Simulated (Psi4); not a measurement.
**GeH3Cl (chlorogermane): MP2/6-31G(d) (Cholesky decomposition, density fitting for correlation, spherical functions, cholesky tolerance 0.001, sweep point 6)**

Aim: the vertical ionisation energy of GeH3Cl (chlorogermane) at MP2/6-31G* (Cholesky decomposition, density fitting for correlation, spherical functions, cholesky tolerance 0.001, sweep point 6), from 2 runs. Input form: a Python script.

The calculation is run with Psi4 1.11.

4 further runs of the same task are left out: 2 for a known fault of the program, 2 set aside as unsound or not needed.

**Experimental background.**

The values here refer to the free GeH₃Cl molecule, a symmetric top of C₃ᵥ symmetry, and all are compiled values from reference works. The Ge–Cl bond length is 2.150 Å, from infrared and microwave spectroscopy of the gas [3]. The total electric dipole moment in the gas phase is 2.13 ± 0.02 D [2].

Vibrational spectroscopy of the gas gives all six fundamentals, three of species a₁ and three doubly degenerate ones of species e. The Ge–H stretches lie at 2121 cm⁻¹ (ν₁, a₁) and 2129.1 cm⁻¹ (ν₄, e) [1]. The GeH₃ deformations follow at 848 cm⁻¹ (ν₂, a₁) and 874.7 cm⁻¹ (ν₅, e), and the GeH₃ rock at 603.9 cm⁻¹ (ν₆, e) [1]. The lowest fundamental, mainly the Ge–Cl stretch, is at 423 cm⁻¹ (ν₃, a₁) [1]. The two Ge–H stretches are thus only about 8 cm⁻¹ apart, with the degenerate one higher, while the two deformations differ by about 27 cm⁻¹ in the same order.

These are observed fundamentals, and anharmonicity places the two Ge–H stretches some tens of cm⁻¹ below the corresponding harmonic frequencies, with much smaller effects expected for the Ge–Cl stretch. The compiled values suit a general check of a calculation better than a fine test.

Sources

[1] a printed reference work, on vibrational frequencies of small polyatomic molecules
[2] a printed reference work, on gas-phase electric dipole moments of inorganic molecules
[3] a printed reference work, on gas-phase molecular structures, bond lengths and angles

This is context; the session makes no direct comparison.

### 1 Starting point

The species is GeH3Cl (5 atoms), meant as a singlet with charge 0. SMILES: `[Cl][GeH3]`. The coordinates come from a PBE0-D4/def2-TZVP relaxation.

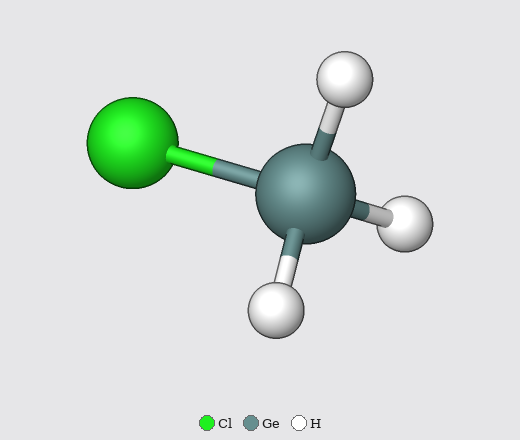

The structure, seen from a chosen angle (chlorine green, germanium teal, hydrogen white).

### 2 A single-point energy at MP2/6-31G(d) (Cholesky decomposition, density fitting for correlation, spherical functions, cholesky tolerance 0.001, sweep point 6)

job.py

```python
import psi4

psi4.set_memory('1600 MB')
psi4.set_num_threads(1)
psi4.core.set_output_file('run.log', False)

geom = psi4.geometry("""
0 1
Cl    -3.54474826    -0.04743213     1.21188136
Ge     0.30575769    -0.02626719    -0.11451740
H      0.30311207     1.24003828    -2.71761514
H      1.16974047    -2.78488939    -0.26569549
H      1.86043537     1.47946658     1.80790098
units bohr
symmetry c1
""")

psi4.set_options({
    'puream': True,
    'scf_type': 'cd',
    'num_frozen_docc': 14,
    'cholesky_tolerance': 0.001,
})

e_tot = psi4.energy("mp2/6-31G*")
print(f'total energy {e_tot:.8f} hartree = {e_tot * 27.211386:.5f} eV')
for k, v in sorted(psi4.core.scalar_variables().items()):
    print(f'{k:45s} {v:18.10f}')
```

The run is started by

```
$ python job.py
```

run.log:

```text
[...]
  Running in c1 symmetry.
[...]
  Nuclear repulsion =  176.393822154375727
[...]
  Multiplicity = 1
[...]
  Nalpha       = 26
  Nbeta        = 26
[...]
    Number of basis functions: 56
[...]
   @RHF iter   1: -2535.27946999395135   -3.04458e+00   4.06062e-02 ADIIS/DIIS
[...]
   @RHF iter  11: -2536.32439892950424    4.54747e-13   1.94155e-09 DIIS
[...]
    Orbital Energies [Eh]
    ---------------------
    Doubly Occupied:
       1A   -405.285474     2A   -104.801578     3A    -52.221364
       4A    -46.312293     5A    -46.311330     6A    -46.311298
       7A    -10.540251     8A     -8.009222     9A     -8.006582
      10A     -8.006498    11A     -7.250248    12A     -5.225970
      13A     -5.222887    14A     -5.222706    15A     -1.679075
      16A     -1.675844    17A     -1.675647    18A     -1.671093
      19A     -1.670694    20A     -1.077914    21A     -0.743005
      22A     -0.519567    23A     -0.519509    24A     -0.505602
      25A     -0.440734    26A     -0.440621
[...]
  @RHF Final Energy: -2536.32439892950424
   => Energetics <=
    Nuclear Repulsion Energy =            176.3938221543757265
    One-Electron Energy =               -3882.7424280878540230
    Two-Electron Energy =                1170.0242070039744249
    Total Energy =                      -2536.3243989295037863
[...]
 Multipole Moments:
 ------------------------------------------------------------------------------------
     Multipole            Electronic (a.u.)      Nuclear  (a.u.)        Total (a.u.)
 ------------------------------------------------------------------------------------
 L = 1.  Multiply by 2.5417464519 to convert [e a0] to [Debye]
 Dipole X            :          2.5623476           -1.6106043            0.9517433
 Dipole Y            :          0.0141657           -0.0087801            0.0053856
 Dipole Z            :         -0.8828548            0.5550220           -0.3278328
 Magnitude           :                                                    1.0066373
[...]
```

Standard output:

```text
total energy -2536.69776348 hartree = -69027.06201 eV
CURRENT CORRELATION ENERGY                         -0.3733645512
CURRENT ENERGY                                  -2536.6977634807
CURRENT REFERENCE ENERGY                        -2536.3243989295
CUSTOM SCS-MP2 CORRELATION ENERGY                  -0.3522548647
CUSTOM SCS-MP2 TOTAL ENERGY                     -2536.6766537942
DD SOLVATION ENERGY                                 0.0000000000
HF KINETIC ENERGY                                2535.8592708919
HF POTENTIAL ENERGY                             -5072.1836698214
HF TOTAL ENERGY                                 -2536.3243989295
HF VIRIAL RATIO                                     2.0001834203
MP2 CORRELATION ENERGY                             -0.3733645512
MP2 DOUBLES ENERGY                                 -0.3733645512
MP2 OPPOSITE-SPIN CORRELATION ENERGY               -0.2628461703
MP2 SAME-SPIN CORRELATION ENERGY                   -0.1105183808
MP2 SINGLES ENERGY                                 -0.0000000000
MP2 TOTAL ENERGY                                -2536.6977634807
NUCLEAR REPULSION ENERGY                          176.3938221544
ONE-ELECTRON ENERGY                             -3882.7424280879
PCM POLARIZATION ENERGY                             0.0000000000
PE ENERGY                                           0.0000000000
SCF ITERATION ENERGY                            -2536.3243989295
SCF ITERATIONS                                     11.0000000000
SCF TOTAL ENERGY                                -2536.3243989295
SCS-MP2 CORRELATION ENERGY                         -0.3522548647
SCS-MP2 TOTAL ENERGY                            -2536.6766537942
TWO-ELECTRON ENERGY                              1170.0242070040
```

It took 2.2 s on 1 thread of Intel Xeon 6975P-C (Granite Rapids), shared host; peak memory 0.2 GiB.

### 3 The doublet cation

clgeh3.py

```python
import psi4

psi4.set_memory(1600000000)
psi4.set_num_threads(1)
psi4.set_output_file('run.log', False)

mol = psi4.geometry("""
1 2
Cl    -3.54474826    -0.04743213     1.21188136
Ge     0.30575769    -0.02626719    -0.11451740
H      0.30311207     1.24003828    -2.71761514
H      1.16974047    -2.78488939    -0.26569549
H      1.86043537     1.47946658     1.80790098
units bohr
symmetry c1
""")

psi4.set_options({
    'basis': '6-31G*',
    'reference': 'uhf',
    'puream': True,
    'scf_type': 'cd',
    'num_frozen_docc': 14,
    'cholesky_tolerance': 0.001,
    'maxiter': 150,
})

e = psi4.energy("mp2")
print(f'total energy {e:.8f} hartree = {e * 27.211386:.5f} eV')
```

The run is started by

```
$ python clgeh3.py
```

run.log:

```text
[...]
  Running in c1 symmetry.
[...]
  Nuclear repulsion =  176.393822154375727
[...]
  Multiplicity = 2
[...]
  Nalpha       = 26
  Nbeta        = 25
[...]
    Number of basis functions: 56
[...]
   @UHF iter   1: -2534.87249086588008   -2.63760e+00   4.07872e-02 ADIIS/DIIS
[...]
   @UHF iter  48: -2535.93703347716519   -5.00222e-12   5.21872e-09 DIIS
[...]
   @S^2 Observed:                7.588147092E-01
[...]
    Orbital Energies [Eh]
    ---------------------
    Alpha Occupied:
       1A   -405.505548     2A   -105.187557     3A    -52.442770
       4A    -46.534099     5A    -46.532187     6A    -46.532022
       7A    -10.924204     8A     -8.410964     9A     -8.387595
      10A     -8.385027    11A     -7.471441    12A     -5.449217
      13A     -5.442641    14A     -5.441875    15A     -1.903606
      16A     -1.897325    17A     -1.896405    18A     -1.889787
      19A     -1.889275    20A     -1.466031    21A     -0.985312
      22A     -0.885194    23A     -0.816547    24A     -0.811983
      25A     -0.705893    26A     -0.691656
    Alpha Virtual:
[...]
  @UHF Final Energy: -2535.93703347716519
   => Energetics <=
    Nuclear Repulsion Energy =            176.3938221543757265
    One-Electron Energy =               -3868.8402197612022064
    Two-Electron Energy =                1156.5093641296612077
    Total Energy =                      -2535.9370334771651869
  UHF NO Occupations:
  HONO-2 :   24  A 1.9989080
  HONO-1 :   25  A 1.9972233
[...]
 Multipole Moments:
 ------------------------------------------------------------------------------------
     Multipole            Electronic (a.u.)      Nuclear  (a.u.)        Total (a.u.)
 ------------------------------------------------------------------------------------
 L = 1.  Multiply by 2.5417464519 to convert [e a0] to [Debye]
 Dipole X            :          1.1010193           -1.6106043           -0.5095850
 Dipole Y            :          0.0508979           -0.0087801            0.0421178
 Dipole Z            :         -0.3932715            0.5550220            0.1617505
 Magnitude           :                                                    0.5362965
[...]
```

The script printed:

```text
total energy -2536.28735437 hartree = -69015.89421 eV
```

It took 2.5 s on 1 thread of Intel Xeon 6975P-C (Granite Rapids), shared host; peak memory 0.21 GiB.

### 4 Summary of results

Level: MP2/6-31G* (Cholesky decomposition, density fitting for correlation, spherical functions, cholesky tolerance 0.001, sweep point 6), 14 core orbitals frozen.

| quantity | value |
| --- | --- |
| singlet GeH3Cl: total energy | -2536.69776 Eh |
| singlet GeH3Cl: HOMO energy (Hartree–Fock orbitals) | -11.99 eV |
| singlet GeH3Cl: LUMO energy (Hartree–Fock orbitals) | 2.69 eV |
| singlet GeH3Cl: HOMO–LUMO gap (Hartree–Fock orbitals) | 14.68 eV |
| singlet GeH3Cl: correlation energy (14 core orbitals frozen) | -373.4 mEh |
| doublet cation: total energy | -2536.28735 Eh |
| doublet cation: HOMO energy (Hartree–Fock orbitals) (highest over α and β) | -18.64 eV |
| doublet cation: LUMO energy (Hartree–Fock orbitals) (lowest over α and β) | -9.08 eV |
| doublet cation: correlation energy (14 core orbitals frozen) | -350.3 mEh |
| doublet cation: ⟨S²⟩ of the reference determinant | 0.759 |
| vertical ionisation energy (to the doublet cation) | 11.168 eV |

**Reading.** Removing an electron at fixed nuclei costs 11.17 eV (258 kcal/mol).
